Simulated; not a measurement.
# SiH4 (silane): wB97X/cc-pVTZ

What is the energy change on altering one bond length of SiH4 (silane) at wB97X/cc-pVTZ? 

Program for the calculation: unnamed code.

34 further runs of the same task are left out: 34 set aside as unsound or not needed.

**What is known from experiment.**

All values here are for the gas-phase molecule and come from reference works, so they suit general comparison rather than fine tests. The Si–H bond length is given as 1.480 ± 0.005 Å [3], with 1.479 Å [1] and 1.481 Å [2] beside it.

The vibrational fundamentals include the symmetric stretch ν₁ (a₁) at 2187.0 cm⁻¹, the antisymmetric stretch ν₃ (t₂) at 2190.6 cm⁻¹ and the bend ν₄ (t₂) at 914.2 cm⁻¹ [7]. Anharmonicity puts the observed stretches roughly 80 cm⁻¹ below harmonic frequencies, far more than the gap between the two.

The standard enthalpy of formation of the gas is 34.3 kJ/mol [4]; another compilation gives 8.2 kcal/mol at 298.15 K [6], which is the same value within rounding. Relative to a static reaction energy from solid silicon and H₂, zero-point motion raises the enthalpy by about 20 kJ/mol, and thermal terms at room temperature lower it by about 10 kJ/mol.

The first ionisation energy is 11.00 ± 0.02 eV [10]. This corresponds to the adiabatic threshold; vertical ionisation lies more than 1 eV higher, because the cation distorts strongly from the tetrahedral shape.

For the Si 2p core level, Rydberg series limits in soft X-ray absorption lie at 107.2 eV (2p₃/₂) and 107.8 eV (2p₁/₂) [9]. The difference of 0.6 eV is the spin-orbit splitting. Photoelectron spectroscopy gives a Si 2p binding energy of 107.1 eV [12], slightly below both limits.

Gas-kinetic measurements give Arrhenius activation energies for hydrogen abstraction. For attack by CF₃ they are 4.9 kcal/mol with SiH₄ and 6.0 kcal/mol with SiD₄; for CH₃ they are 6.9 and 8.2 kcal/mol [8]. Deuteration thus raises the activation energy by 1.1 and 1.3 kcal/mol, in the direction expected from the lower zero-point energy of the Si–D bond. These are fitted rate parameters, not classical barrier heights.

The remaining values are less secure. The bend ν₂ (e) is listed at 974.6 cm⁻¹ [7], a little above the usual value of about 970 cm⁻¹. Stretching frequencies of 2180 cm⁻¹ (symmetric) and 2183 cm⁻¹ (antisymmetric) [1] are old and several cm⁻¹ too low. A formation enthalpy of 30.54 kJ/mol [5] is likewise an older figure, below the now usual 34 kJ/mol. The average dipole polarizability of 5.44 × 10⁻²⁴ cm³ [11] is unusually high, the usual value being about 4.8 × 10⁻²⁴ cm³.

Sources

[1] a printed reference work, on XH stretching frequencies of simple hydrides
[2] a printed reference work, on equilibrium geometries of small hydride molecules
[3] a printed reference work, on bond lengths and angles of inorganic molecules
[4] a printed reference work, on standard thermodynamic data of inorganic substances
[5] a printed reference work, on standard thermochemical data of inorganic and organic substances
[6] a printed reference work, on standard thermochemical properties of inorganic compounds
[7] a printed reference work, on vibrational frequencies of small polyatomic molecules
[8] a printed reference work, on gas-phase hydrogen abstraction by radicals from silanes
[9] a printed reference work, on synchrotron absorption and photoionization spectroscopy of molecules
[10] a printed reference work, on ionisation energies of gas-phase atoms and small molecules
[11] a printed reference work, on average electric dipole polarizabilities of molecules
[12] a printed reference work, on core-level binding energies from photoelectron spectroscopy

The runs below aren't set against these values.

### Step 1. Starting point

SiH4 has 5 atoms, charge 0, and is taken as a singlet. SMILES: `[SiH4]`. The coordinates come from a PBE0-D4/def2-TZVP relaxation.

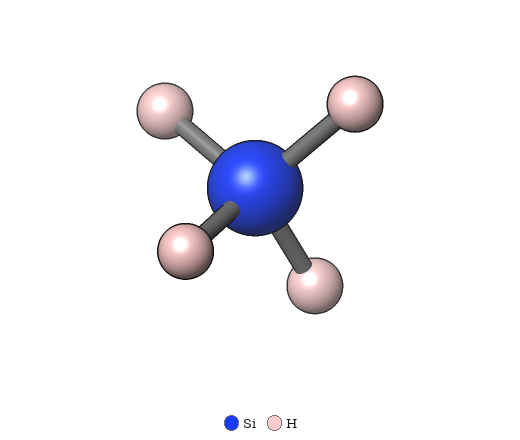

The structure, seen from a chosen angle (silicon blue, hydrogen pink).

### Step 2. The energy at wB97X/cc-pVTZ

The input, run.yaml:

```yaml
crystal:
  periodic: [false, false, false]
  atoms:
    - symbol: Si
      position_ang: [-0.000000, 0.000000, -0.000100]
    - symbol: H
      position_ang: [0.967600, -0.688400, 0.890900]
    - symbol: H
      position_ang: [-1.331000, 0.044900, 0.656000]
    - symbol: H
      position_ang: [-0.105100, -0.740300, -1.282600]
    - symbol: H
      position_ang: [0.468500, 1.383800, -0.264200]
basis:
  gaussian: {orbitals: cc-pVTZ}
hamiltonian: {xc: {name: wB97X}}
accuracy: high
output: {orbitals: {seedname: orbitals}}
```

The run is started by

```console
$ dft run run.yaml --threads 1 --pin off --max-ram 3480MiB --events-out events.jsonl --progress --plain --runs-dir runs
```

Log:

```text
Warning: RAYON_NUM_THREADS=1 ignored (pool sized by the plan → 1); use --threads N
Functional definition: wB97X
  name "wB97X"
  parameter omega = 0.3/bohr
  parameter cx = 0.157706
  parameter cx1 = 0.726479
  parameter cx2 = 1.04760
  parameter cx3 = -5.70635
  parameter cx4 = 13.2794
  parameter css1 = -4.33879
  parameter css2 = 18.2308
  parameter css3 = -31.7430
  parameter css4 = 17.2901
  parameter cos1 = 2.37031
  parameter cos2 = -11.3995
  parameter cos3 = 6.58405
  parameter cos4 = -3.78132
  exchange = spin_sum(e_x_unif_sr(omega)*poly(b97_u_x, 1 - cx, cx1, cx2, cx3, cx4)) + cx*exact_x_sr(omega)
      + exact_x_lr(omega)
  correlation = spin_sum(e_c_pw_same_spin*poly(b97_u_same, 1, css1, css2, css3, css4))
      + integral(e_c_pw_opposite_spin*poly(b97_u_opposite, 1, cos1, cos2, cos3, cos4))
1521 factors; integrals over basis functions are off by at most 3.1e-9 eV
275 factors; integrals over basis functions are off by at most 2.1e-9 eV
mean field evaluation 1: about -7942.3826 eV, gradient 5.9e0 eV
mean field evaluation 2: about -7942.5337 eV, gradient 1.4e0 eV
mean field evaluation 4: about -7942.5450 eV, gradient 1.6e-1 eV
mean field evaluation 8: about -7942.5453 eV, gradient 5.9e-4 eV
mean field evaluation 16: about -7942.5453 eV, gradient 9.7e-9 eV
mean field -7942.54526227 eV, -291.8831547377 hartree, gradient 9.7e-9 eV, S^2 0.000000; 0 other end points of the search recorded, 0 dependent functions left out
reference -7942.54525950 eV, -291.8831546360 hartree; 9, 9 occupied and 81, 81 virtual orbitals, 1521 factors
Total energy: -7942.54525950 eV, -291.8831546360 hartree
```

It took 11 s on 1 thread of Arm Neoverse V1, shared host; peak memory 0.3 GiB.

### Step 3. The distorted shape, same level

The input, input.yaml:

```yaml
crystal:
  periodic: [false, false, false]
  atoms:
    - {symbol: Si, position_ang: [-0.374786, -1.106999, 0.211172]}
    - {symbol: H, position_ang: [0.592814, -1.795399, 1.102172]}
    - {symbol: H, position_ang: [-1.705786, -1.062099, 0.867272]}
    - {symbol: H, position_ang: [-0.479886, -1.847299, -1.071328]}
    - {symbol: H, position_ang: [0.468500, 1.383800, -0.264200]}
basis:
  gaussian: {orbitals: cc-pVTZ}
hamiltonian: {xc: {name: wB97X}}
accuracy: high
output: {orbitals: {seedname: orbitals}}
```

The run is started by

```console
$ dft run input.yaml --threads 1 --pin off --max-ram 3480MiB --events-out events.jsonl --progress --plain --runs-dir runs
```

Log (excerpt; [...] marks lines left out):

```text
Warning: RAYON_NUM_THREADS=1 ignored (pool sized by the plan → 1); use --threads N
[... 2 set-up lines as earlier in the session ...]
[...]
      + exact_x_lr(omega)
[...]
      + integral(e_c_pw_opposite_spin*poly(b97_u_opposite, 1, cos1, cos2, cos3, cos4))
1469 factors; integrals over basis functions are off by at most 3.8e-9 eV
292 factors; integrals over basis functions are off by at most 2.0e-9 eV
[...]
mean field -7939.03400668 eV, -291.7541184749 hartree, gradient 7.3e-8 eV, S^2 0.000000; 0 other end points of the search recorded, 0 dependent functions left out
reference -7939.03400372 eV, -291.7541183660 hartree; 9, 9 occupied and 81, 81 virtual orbitals, 1469 factors
Total energy: -7939.03400372 eV, -291.7541183660 hartree
```

Wall time 11 s (1 thread of Arm Neoverse V1, shared host); peak memory 0.29 GiB.

### Step 4. What came out

At wB97X/cc-pVTZ:

| quantity | value |
| --- | --- |
| first shape: total energy | -291.88315 Eh |
| first shape: HOMO energy | -12.37 eV |
| first shape: LUMO energy | 3.23 eV |
| first shape: HOMO–LUMO gap | 15.60 eV |
| distorted shape: total energy | -291.75412 Eh |
| distorted shape: HOMO energy | -9.42 eV |
| distorted shape: LUMO energy | -0.84 eV |
| distorted shape: HOMO–LUMO gap | 8.58 eV |
| energy change with the Si1–H5 bond stretched from 1.485 to 2.672 Å | 3.511 eV |

What this shows: With the Si1–H5 bond stretched from 1.485 to 2.672 Å the energy rises by 3.51 eV (81 kcal/mol). The first shape isn't relaxed at this level, so the change isn't measured from a minimum. A restricted reference can't describe the breaking bond well at this length.
